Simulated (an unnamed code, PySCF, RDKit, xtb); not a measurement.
# SiF4: a search for the lowest isomer

Only the formula SiF4 is given. Aim: find the structure of lowest free energy at 298.15 K, then its properties.

The funnel: GFN2-xTB relaxations, single points with a density functional, relaxations at PBE0-D3(BJ)/def2-SVP, harmonic vibrations, and a last energy at a higher level. All values are calculated.

## (1) Candidates

A program enumerates the bonding patterns with one Lewis structure each (two rings at most, one unusual centre or charged pair), with their diastereomers. O–O, O–halogen and N–halogen bonds and N–N–N chains are not drawn. That gives 1 candidate.

```
label        SMILES     spin
 c365  F[Si](F)(F)F  singlet
```

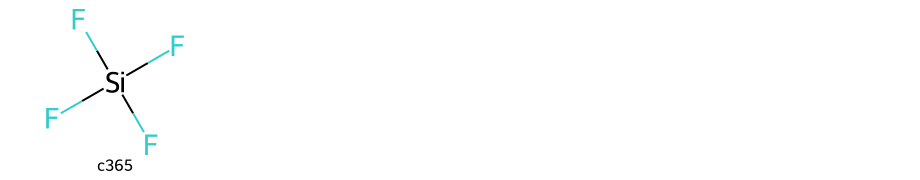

Structural formulas of the candidates.

Candidates are built by distance geometry, with a force field where one applies, in up to four conformers (letters a to d). 16 starts with atoms placed at random are added, to find patterns that the rules miss.

## (2) Cheap relaxation of all starts

All 17 starts are relaxed the same way. One of them, c867 (atoms placed at random), in full:

Input file start.xyz:

```xyz
5
c867
F      0.602170     0.243700     1.619270
F     -0.594610     0.704180    -0.164610
F      0.351570    -0.145180    -1.561560
F      0.295030    -1.774450     0.116620
Si     1.209720    -0.159260     0.039700
```

Command:

```console
$ xtb start.xyz --gfn 2 --opt
```

The program printed, cut to the lines that bear on the results:

```text
* xtb version 6.7.1
[...]
          :  # basis functions                  26          :
[...]
          :  # electrons                        32          :
[...]
          :  Hamiltonian                  GFN2-xTB          :
[...]
          :  net charge                          0          :
          :  unpaired electrons                  0          :
[...]
   *** convergence criteria satisfied after 27 iterations ***
[...]
   *** GEOMETRY OPTIMIZATION CONVERGED AFTER 14 ITERATIONS ***
[...]
   *** convergence criteria satisfied after 3 iterations ***
[...]
         ::                     SUMMARY                     ::
         :::::::::::::::::::::::::::::::::::::::::::::::::::::
         :: total energy             -20.898081741305 Eh    ::
         :: gradient norm              0.000980739449 Eh/a0 ::
         :: HOMO-LUMO gap             11.204994745126 eV    ::
         ::.................................................::
         :: SCC energy               -20.965746423490 Eh    ::
         :: -> isotropic ES            0.056438954619 Eh    ::
         :: -> anisotropic ES         -0.000045251715 Eh    ::
         :: -> anisotropic XC         -0.006052139424 Eh    ::
         :: -> dispersion             -0.002173195160 Eh    ::
         :: repulsion energy           0.067664682186 Eh    ::
         :: add. restraining           0.000000000000 Eh    ::
         :: total charge              -0.000000000000 e     ::
         :::::::::::::::::::::::::::::::::::::::::::::::::::::
[...]
        16        2.0000           -0.5587270             -15.2037 (HOMO)
        17                         -0.1469510              -3.9987 (LUMO)
[...]
     #   Z          covCN         q      C6AA      α(0)
     1   9 F        0.705    -0.190    11.145     3.942
     2   9 F        0.705    -0.189    11.139     3.941
     3   9 F        0.705    -0.189    11.137     3.941
     4   9 F        0.705    -0.189    11.137     3.941
     5  14 Si       2.822     0.758   163.224    28.041
[...]
     #   Z sym  total        # sym  WBO       # sym  WBO       # sym  WBO
 ---------------------------------------------------------------------------
     1   9 F    1.288 --     5 Si   1.151
     2   9 F    1.289 --     5 Si   1.152
     3   9 F    1.290 --     5 Si   1.152
     4   9 F    1.290 --     5 Si   1.152
     5  14 Si   4.607 --     4 F    1.152     3 F    1.152     2 F    1.152
                             1 F    1.151
 ---------------------------------------------------------------------------
[...]
molecular dipole:
                 x           y           z       tot (Debye)
 q only:       -0.001      -0.002      -0.004
   full:       -0.002      -0.003      -0.007       0.021
molecular quadrupole (traceless):
[...]
          | TOTAL ENERGY              -20.898081741305 Eh   |
          | GRADIENT NORM               0.000980739449 Eh/α |
          | HOMO-LUMO GAP              11.204994745126 eV   |
           -------------------------------------------------
[...]
```

## (3) The minima found

8 of the 17 relaxations converged; 5 ended on a minimum already found. 3 distinct structures remain:

```
label             start         SMILES after     spin  energy (kcal/mol)        note
 c634  random and drawn         F[Si](F)(F)F  singlet                0.0            
 c160            random  [F][F].[F][Si][F] ‡  singlet              193.3  fell apart
 c121            random  [F][F].[F][Si][F] ‡  singlet              193.4  fell apart
```

‡ marks the bonded skeleton alone, with all bonds drawn single: no Lewis structure was assigned that passes a check against the bond lengths.

## (4) Single points on the low minima

A choice of the minima (the low ones first, few conformers of a pattern, up to a cap) and the lowest that fell apart get a single point at r2SCAN-D4/def2-SVP on the tight-binding geometry, and one at HF/STO-3G for comparison. The lowest singlets are also tried as triplets at the same geometry (label ending in t). The first, c634:

Input file input.yaml:

```yaml
crystal:
  periodic: [false, false, false]
  atoms:
    - {symbol: F, position_ang: [0.158196, 1.133586, -1.210964]}
    - {symbol: F, position_ang: [1.750769, 0.928115, 0.777978]}
    - {symbol: F, position_ang: [-0.768226, 1.122537, 1.173833]}
    - {symbol: F, position_ang: [0.205434, -1.017554, 0.171915]}
    - {symbol: Si, position_ang: [0.336586, 0.541956, 0.227517]}
basis:
  gaussian: {orbitals: def2-SVP}
scf: {lower_state_search: off}
hamiltonian: {xc: {name: r2SCAN}, dispersion: d4}
```

Command:

```console
$ dft run input.yaml --threads 1 --pin off --max-ram 2610MiB --events-out events.jsonl --progress --plain --runs-dir runs
```

The program printed:

```text
Warning: RAYON_NUM_THREADS=1 ignored (pool sized by the plan → 1); use --threads N
Functional definition: r2SCAN
  name "r2SCAN"
  parameter k0 = 0.174
  parameter k1 = 0.065
  parameter a1 = 4.9479
  exchange = r2scan_x(k0 = k0, k1 = k1, a1 = a1)
  correlation = r2scan_c
these checks for a lower state are left out or cut short: stability, starts, cluster_reference, orbital_swaps, neighbouring_geometries, increment
788 factors; their error is unknown
mean field evaluation 1: about -18731.1605 eV, gradient 5.5e1 eV
mean field evaluation 2: about -18725.0737 eV, gradient 8.5e1 eV
mean field evaluation 4: about -18735.4771 eV, gradient 4.2e-1 eV
mean field evaluation 8: about -18735.4231 eV, gradient 1.5e-2 eV
mean field -18735.42305796 eV, -688.5140980540 hartree, gradient 4.8e-6 eV, S^2 0.000000; 0 other end points of the search recorded, 0 dependent functions left out
reference -18735.42306437 eV, -688.5140982898 hartree; 25, 25 occupied and 49, 49 virtual orbitals, 788 factors
Total energy: -18735.44244741 eV, -688.5148106033 hartree
Checks for a lower state left out: stability, starts, cluster_reference, orbital_swaps, neighbouring_geometries, increment
```

It took 3.6 s on 1 thread of AMD EPYC (Zen 3), shared host.

Relative energies in kcal/mol, each column from its lowest structure that stays in one piece:

```
label               SMILES     spin  GFN2-xTB  HF/STO-3G  r2SCAN-D4/def2-SVP
 c634         F[Si](F)(F)F  singlet       0.0        0.0                 0.0
 c160  [F][F].[F][Si][F] ‡  singlet     193.3      118.7               225.1
c634t         F[Si](F)(F)F  triplet         –          –               247.7
```

‡ marks the bonded skeleton alone, with all bonds drawn single: no Lewis structure was assigned that passes a check against the bond lengths.

## (5) Refinement at PBE0-D3(BJ)/def2-SVP

2 candidates are relaxed at PBE0-D3(BJ)/def2-SVP (chosen among the lowest in one piece, with other spins of them); 1 did not finish. The first, c634:

input.yaml, as its differences from that of step 4:

```diff
@@ -9,4 +9,10 @@
 basis:
-  gaussian: {orbitals: def2-SVP}
-scf: {lower_state_search: off}
-hamiltonian: {xc: {name: r2SCAN}, dispersion: d4}
+  gaussian:
+    orbitals: def2-SVP
+hamiltonian:
+  xc: pbe0
+  dispersion: d3bj
+scf:
+  lower_state_search: "off"
+relax:
+  f_tol: 0.003
```

Command:

```console
$ dft run input.yaml --threads 1 --pin off --max-ram 2610MiB --events-out events.jsonl --progress --plain --runs-dir runs
```

The program printed, cut to the lines that bear on the results:

```text
Warning: RAYON_NUM_THREADS=1 ignored (pool sized by the plan → 1); use --threads N
[...]
Functional definition: PBE0
  name "PBE0"
[...]
719 factors; integrals over basis functions are off by at most 4.0e-4 eV
[...]
mean field -18726.91754194 eV, -688.2015261056 hartree, gradient 1.8e-6 eV, S^2 0.000000; 0 other end points of the search recorded, 0 dependent functions left out
[...]
reference -18726.91755925 eV, -688.2015267419 hartree; 25, 25 occupied and 49, 49 virtual orbitals, 719 factors
relax step   1: F+E_penalty+E_count = -18726.97236446 eV  Δ(F+E_penalty+E_count) = +0.000e0 eV  max|allowed force component| = 9.155e-1 eV/Å  Δτ_max = 0.0000 Å  (12 SCF iters, accepted)
[...]
relax step   3: F+E_penalty+E_count = -18727.00890133 eV  Δ(F+E_penalty+E_count) = -1.035e-2 eV  max|allowed force component| = 1.704e-2 eV/Å  Δτ_max = 0.0105 Å  (18 SCF iters, accepted)
[...]
relax step   4: F+E_penalty+E_count = -18727.00891771 eV  Δ(F+E_penalty+E_count) = -1.637e-5 eV  max|allowed force component| = 1.657e-4 eV/Å  Δτ_max = 0.0007 Å  (12 SCF iters, accepted)
Total energy: -18727.00893485 eV, -688.2048847331 hartree
Atom 0 at     0.154882     1.140972    -1.229246 Å, force    -0.000073     0.000010    -0.000047 eV/Å
Atom 1 at     1.769077     0.932644     0.785642 Å, force     0.000053    -0.000043     0.000119 eV/Å
Atom 2 at    -0.782346     1.131165     1.185387 Å, force    -0.000032     0.000048     0.000065 eV/Å
Atom 3 at     0.204595    -1.037866     0.170433 Å, force     0.000041    -0.000086     0.000028 eV/Å
Atom 4 at     0.336551     0.541725     0.228062 Å, force     0.000011     0.000070    -0.000166 eV/Å
Dipole moment:    -0.000001    -0.000006     0.000016 e Å
Checks for a lower state left out: stability, starts, cluster_reference, orbital_swaps, neighbouring_geometries, increment
```

It took 16 s on 1 thread of AMD EPYC (Zen 3), shared host.

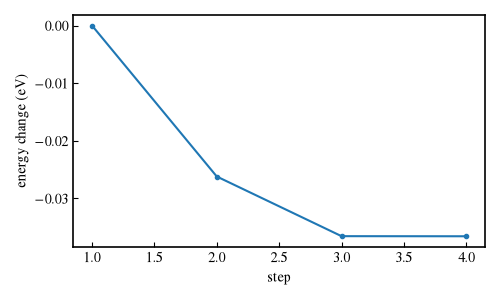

Energy along the run, all evaluated steps.

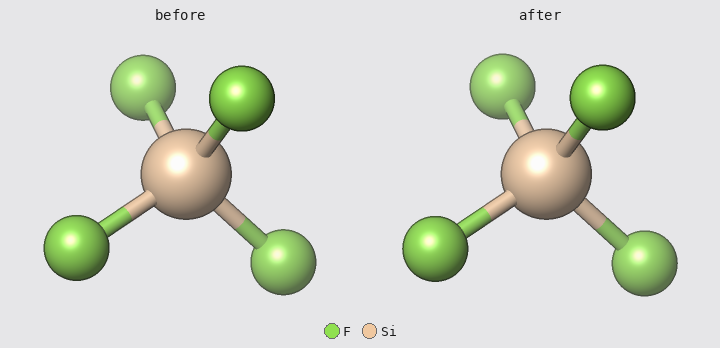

Before and after, at one scale.

After the run. Bond lengths: F1–Si5 1.586 Å, F2–Si5 1.586 Å, F3–Si5 1.586 Å, F4–Si5 1.586 Å. Angles: F1–Si5–F2 109.5°, F1–Si5–F3 109.5°, F1–Si5–F4 109.5°, F2–Si5–F3 109.5°, F2–Si5–F4 109.5°, F3–Si5–F4 109.5°.

## (6) Ranking at PBE0-D3(BJ)/def2-SVP

```
label     spin  r2SCAN-D4/def2-SVP (kcal/mol)  PBE0-D3(BJ)/def2-SVP, relaxed (kcal/mol)  time
 c634  singlet                            0.0                                       0.0  16 s
```

## (7) Harmonic analysis of the finalists

The lowest few in one piece go on as finalists. Harmonic vibrations at PBE0-D3(BJ)/def2-SVP test each finalist and give the zero-point energy and the thermal terms. The first, c634:

Input file input.yaml:

```yaml
basis:
  gaussian:
    orbitals: def2-SVP
crystal:
  periodic: [false, false, false]
  atoms:
    - {symbol: F, position_ang: [0.154882, 1.140972, -1.229246]}
    - {symbol: F, position_ang: [1.769077, 0.932644, 0.785642]}
    - {symbol: F, position_ang: [-0.782346, 1.131165, 1.185387]}
    - {symbol: F, position_ang: [0.204595, -1.037866, 0.170433]}
    - {symbol: Si, position_ang: [0.336551, 0.541725, 0.228062]}
hamiltonian:
  xc: pbe0
  dispersion: d3bj
scf:
  lower_state_search: "off"
phonons: {}
```

Command:

```console
$ dft run input.yaml --threads 1 --pin off --max-ram 2610MiB --events-out events.jsonl --progress --plain --runs-dir runs
```

The program printed, cut to the lines that bear on the results:

```text
Warning: RAYON_NUM_THREADS=1 ignored (pool sized by the plan → 1); use --threads N
[... 2 set-up lines as earlier in the session ...]
[...]
719 factors; integrals over basis functions are off by at most 4.1e-4 eV
[...]
mean field -18726.95428792 eV, -688.2028764954 hartree, gradient 7.1e-6 eV, S^2 0.000000; 0 other end points of the search recorded, 0 dependent functions left out
[...]
reference -18726.95430506 eV, -688.2028771253 hartree; 25, 25 occupied and 49, 49 virtual orbitals, 719 factors
[...]
719 factors; integrals over basis functions are off by at most 4.1e-4 eV
[...]
mean field -18726.95427629 eV, -688.2028760682 hartree, gradient 1.9e-6 eV, S^2 0.000000; 0 other end points of the search recorded, 0 dependent functions left out
[...]
reference -18726.95429343 eV, -688.2028766981 hartree; 25, 25 occupied and 49, 49 virtual orbitals, 719 factors
[...]
mean field -18726.95410174 eV, -688.2028696535 hartree, gradient 1.0e-6 eV, S^2 0.000000; 0 other end points of the search recorded, 0 dependent functions left out
[...]
reference -18726.95411888 eV, -688.2028702834 hartree; 25, 25 occupied and 49, 49 virtual orbitals, 719 factors
Total energy: -18727.00893483 eV, -688.2048847324 hartree
Atom 0 at     0.154882     1.140972    -1.229246 Å, force    -0.000074     0.000006    -0.000043 eV/Å
Atom 1 at     1.769077     0.932644     0.785642 Å, force     0.000032    -0.000052     0.000114 eV/Å
Atom 2 at    -0.782346     1.131165     1.185387 Å, force    -0.000032     0.000045     0.000066 eV/Å
Atom 3 at     0.204595    -1.037866     0.170433 Å, force     0.000041    -0.000086     0.000030 eV/Å
Atom 4 at     0.336551     0.541725     0.228062 Å, force     0.000033     0.000086    -0.000167 eV/Å
Dipole moment:    -0.000002    -0.000008     0.000016 e Å
Vibrations: 248.29 248.30 370.46 370.46 370.47 785.78 1039.88 1039.89 1039.90 cm⁻¹, zero-point energy 0.341790 eV
Checks for a lower state left out: stability, starts, cluster_reference, orbital_swaps, neighbouring_geometries, increment
```

Run time: 1.8 min. Hardware: 1 thread of AMD EPYC (Zen 3), shared host.

## (8) Zero-point energy and free-energy terms

At 298.15 K and 1 atm, ideal gas, rigid rotor and harmonic oscillator:

```
label        SMILES     spin  point group  lowest mode (cm⁻¹)  zero-point (kcal/mol)  G − E (kcal/mol)
 c634  F[Si](F)(F)F  singlet           Td                 248                    7.9              -8.7
```

## (9) Energies at the top level

Single points at CCSD(T)/def2-TZVP on the refined geometries decide the order.

c634, CCSD(T)/def2-TZVP:

input.yaml, as its differences from that of step 7:

```diff
@@ -1,4 +1,3 @@
 basis:
-  gaussian:
-    orbitals: def2-SVP
+  gaussian: {orbitals: def2-TZVP}
 crystal:
@@ -11,7 +10,2 @@
     - {symbol: Si, position_ang: [0.336551, 0.541725, 0.228062]}
-hamiltonian:
-  xc: pbe0
-  dispersion: d3bj
-scf:
-  lower_state_search: "off"
-phonons: {}
+correlation: {method: ccsd_t, frozen_orbitals: {F: 1, Si: 5}}
```

Command:

```console
$ dft run input.yaml --threads 1 --pin off --max-ram 2610MiB --events-out events.jsonl --progress --plain --runs-dir runs
```

The program printed, cut to the lines that bear on the results:

```text
Warning: RAYON_NUM_THREADS=1 ignored (pool sized by the plan → 1); use --threads N
Functional definition: HF
  name "HF"
[...]
1050 factors; integrals over basis functions are off by at most 8.4e-4 eV
[...]
mean field -18698.97454156 eV, -687.1746397821 hartree, gradient 2.0e-6 eV, S^2 0.000000; 0 other end points of the search recorded, 0 dependent functions left out
9 core orbitals not correlated: weight in the atoms' cores, before any rotation towards them, 1.000 or more for the frozen orbitals, at most 0.000 for the correlated occupied ones
reference -18698.97454156 eV, -687.1746397821 hartree; 16, 16 occupied and 136, 136 virtual orbitals, 1050 factors
second order -30.06065900 eV of doubles, -0.00000000 eV of singles
cycle   1  -29.41925475 eV  change    6.4e-1 eV  update   1.0e-1
[...]
cycle   9  -30.05005935 eV  change    2.6e-6 eV  update   4.1e-6
perturbative correction -0.83738224 eV, -0.0307732296 hartree
Total energy: -18729.86198315 eV, -688.3097323242 hartree
```

Wall time 3.4 min (1 thread of AMD EPYC (Zen 3), shared host); peak memory 1.4 GiB.

## (10) Free energies and the winner

Energies in kcal/mol from c634; G adds the thermal terms to the CCSD(T)/def2-TZVP energy. The columns left of the relaxed level are at the tight-binding geometries.

```
label        SMILES     spin  GFN2-xTB  HF/STO-3G  r2SCAN-D4/def2-SVP  PBE0-D3(BJ)/def2-SVP  HF/def2-TZVP  MP2/def2-TZVP  CCSD(T)/def2-TZVP    G  share at equilibrium     T1
 c634  F[Si](F)(F)F  singlet       0.0        0.0                 0.0                   0.0           0.0            0.0                0.0  0.0               100.0 %  0.012
```

Lowest found: c634, `F[Si](F)(F)F`, a singlet of point group Td. Bond lengths: F1–Si5 1.586 Å, F2–Si5 1.586 Å, F3–Si5 1.586 Å, F4–Si5 1.586 Å. Angles: F1–Si5–F2 109.5°, F1–Si5–F3 109.5°, F1–Si5–F4 109.5°, F2–Si5–F3 109.5°, F2–Si5–F4 109.5°, F3–Si5–F4 109.5°.

```xyz
5

F     0.1549    1.1410   -1.2292
F     1.7691    0.9326    0.7856
F    -0.7823    1.1312    1.1854
F     0.2046   -1.0379    0.1704
Si    0.3366    0.5417    0.2281
```

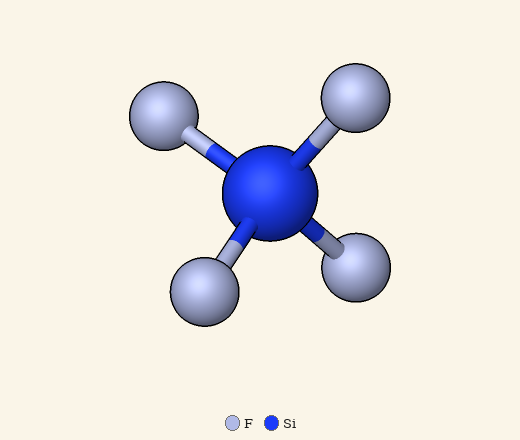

The lowest structure found, seen from a chosen angle (fluorine light blue, silicon blue).

## (11) Density, orbitals and dipole (PBE0/def2-TZVPD)

input.yaml, as its differences from that of step 9:

```diff
@@ -1,3 +1 @@
-basis:
-  gaussian: {orbitals: def2-TZVP}
 crystal:
@@ -10,2 +8,9 @@
     - {symbol: Si, position_ang: [0.336551, 0.541725, 0.228062]}
-correlation: {method: ccsd_t, frozen_orbitals: {F: 1, Si: 5}}
+basis:
+  gaussian:
+    orbitals: def2-TZVPD
+hamiltonian:
+  xc: {name: PBE0}
+output:
+  forces: true
+  orbitals: {seedname: orbitals}
```

Command:

```console
$ dft run input.yaml --threads 1 --pin off --max-ram 2610MiB --events-out events.jsonl --progress --plain --runs-dir runs
```

The program printed, cut to the lines that bear on the results:

```text
Warning: RAYON_NUM_THREADS=1 ignored (pool sized by the plan → 1); use --threads N
[... 2 set-up lines as earlier in the session ...]
[...]
1084 factors; their error is unknown
[...]
mean field -18744.20899862 eV, -688.8369754179 hartree, gradient 2.1e-5 eV, S^2 0.000000; 0 other end points of the search recorded, 0 dependent functions left out
[...]
reference -18744.20904590 eV, -688.8369771557 hartree; 25, 25 occupied and 178, 178 virtual orbitals, 1084 factors
Total energy: -18744.20904590 eV, -688.8369771557 hartree
Atom 0 at     0.154882     1.140972    -1.229246 Å, force     0.114135    -0.376714     0.916103 eV/Å
Atom 1 at     1.769077     0.932644     0.785642 Å, force    -0.900538    -0.245805    -0.350416 eV/Å
Atom 2 at    -0.782346     1.131165     1.185387 Å, force     0.703376    -0.370514    -0.601769 eV/Å
Atom 3 at     0.204595    -1.037866     0.170433 Å, force     0.082995     0.992943     0.036258 eV/Å
Atom 4 at     0.336551     0.541725     0.228062 Å, force     0.000032     0.000089    -0.000176 eV/Å
Dipole moment:    -0.000002    -0.000007     0.000015 e Å
```

Run time: 20 s. Hardware: 1 thread of AMD EPYC (Zen 3), shared host; peak memory 0.44 GiB.

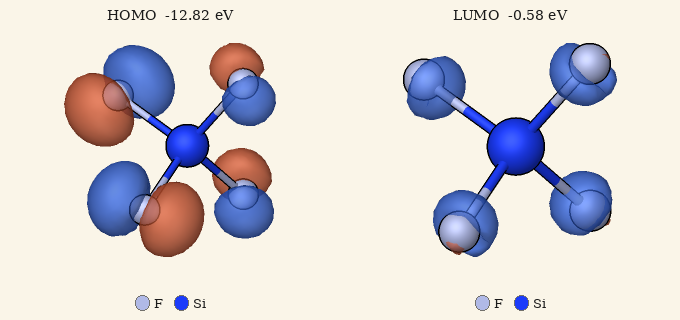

Frontier orbitals of this run, surfaces at ±0.2 Å^-3/2.

## (12) Frequencies after a tight-binding relaxation (GFN2-xTB)

Input file start.xyz:

```xyz
5
c634
F      0.154882     1.140972    -1.229246
F      1.769077     0.932644     0.785642
F     -0.782346     1.131165     1.185387
F      0.204595    -1.037866     0.170433
Si     0.336551     0.541725     0.228062
```

Command:

```console
$ xtb start.xyz --gfn 2 --ohess tight
```

The program printed, cut to the lines that bear on the results:

```text
* xtb version 6.7.1
[...]
          :  # basis functions                  26          :
[...]
          :  # electrons                        32          :
[...]
          :  Hamiltonian                  GFN2-xTB          :
[...]
          :  net charge                          0          :
          :  unpaired electrons                  0          :
[...]
   *** convergence criteria satisfied after 11 iterations ***
[...]
   *** GEOMETRY OPTIMIZATION CONVERGED AFTER 5 ITERATIONS ***
[...]
   *** convergence criteria satisfied after 3 iterations ***
[...]
         ::                     SUMMARY                     ::
         :::::::::::::::::::::::::::::::::::::::::::::::::::::
         :: total energy             -20.898083431700 Eh    ::
         :: gradient norm              0.000003721968 Eh/a0 ::
         :: HOMO-LUMO gap             11.227067579060 eV    ::
         ::.................................................::
         :: SCC energy               -20.965842239878 Eh    ::
         :: -> isotropic ES            0.056429382438 Eh    ::
         :: -> anisotropic ES         -0.000045448410 Eh    ::
         :: -> anisotropic XC         -0.006054337318 Eh    ::
         :: -> dispersion             -0.002173226896 Eh    ::
         :: repulsion energy           0.067758808178 Eh    ::
         :: add. restraining           0.000000000000 Eh    ::
         :: total charge              -0.000000000000 e     ::
         :::::::::::::::::::::::::::::::::::::::::::::::::::::
[...]
        16        2.0000           -0.5588149             -15.2061 (HOMO)
        17                         -0.1462278              -3.9791 (LUMO)
[...]
     #   Z          covCN         q      C6AA      α(0)
     1   9 F        0.705    -0.190    11.139     3.941
     2   9 F        0.705    -0.190    11.139     3.941
     3   9 F        0.705    -0.190    11.139     3.941
     4   9 F        0.705    -0.190    11.139     3.941
     5  14 Si       2.822     0.758   163.225    28.041
[...]
          | TOTAL ENERGY              -20.898083431700 Eh   |
          | TOTAL ENTHALPY            -20.880157252905 Eh   |
          | TOTAL FREE ENERGY         -20.913887493028 Eh   |
          | GRADIENT NORM               0.000003726895 Eh/α |
[...]
```

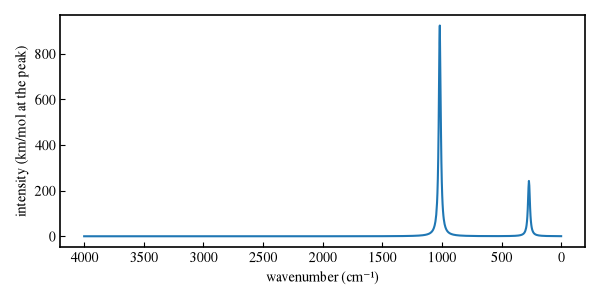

Harmonic infrared spectrum, unscaled, lines broadened by 10 cm⁻¹.

[end of part 1 of 2]
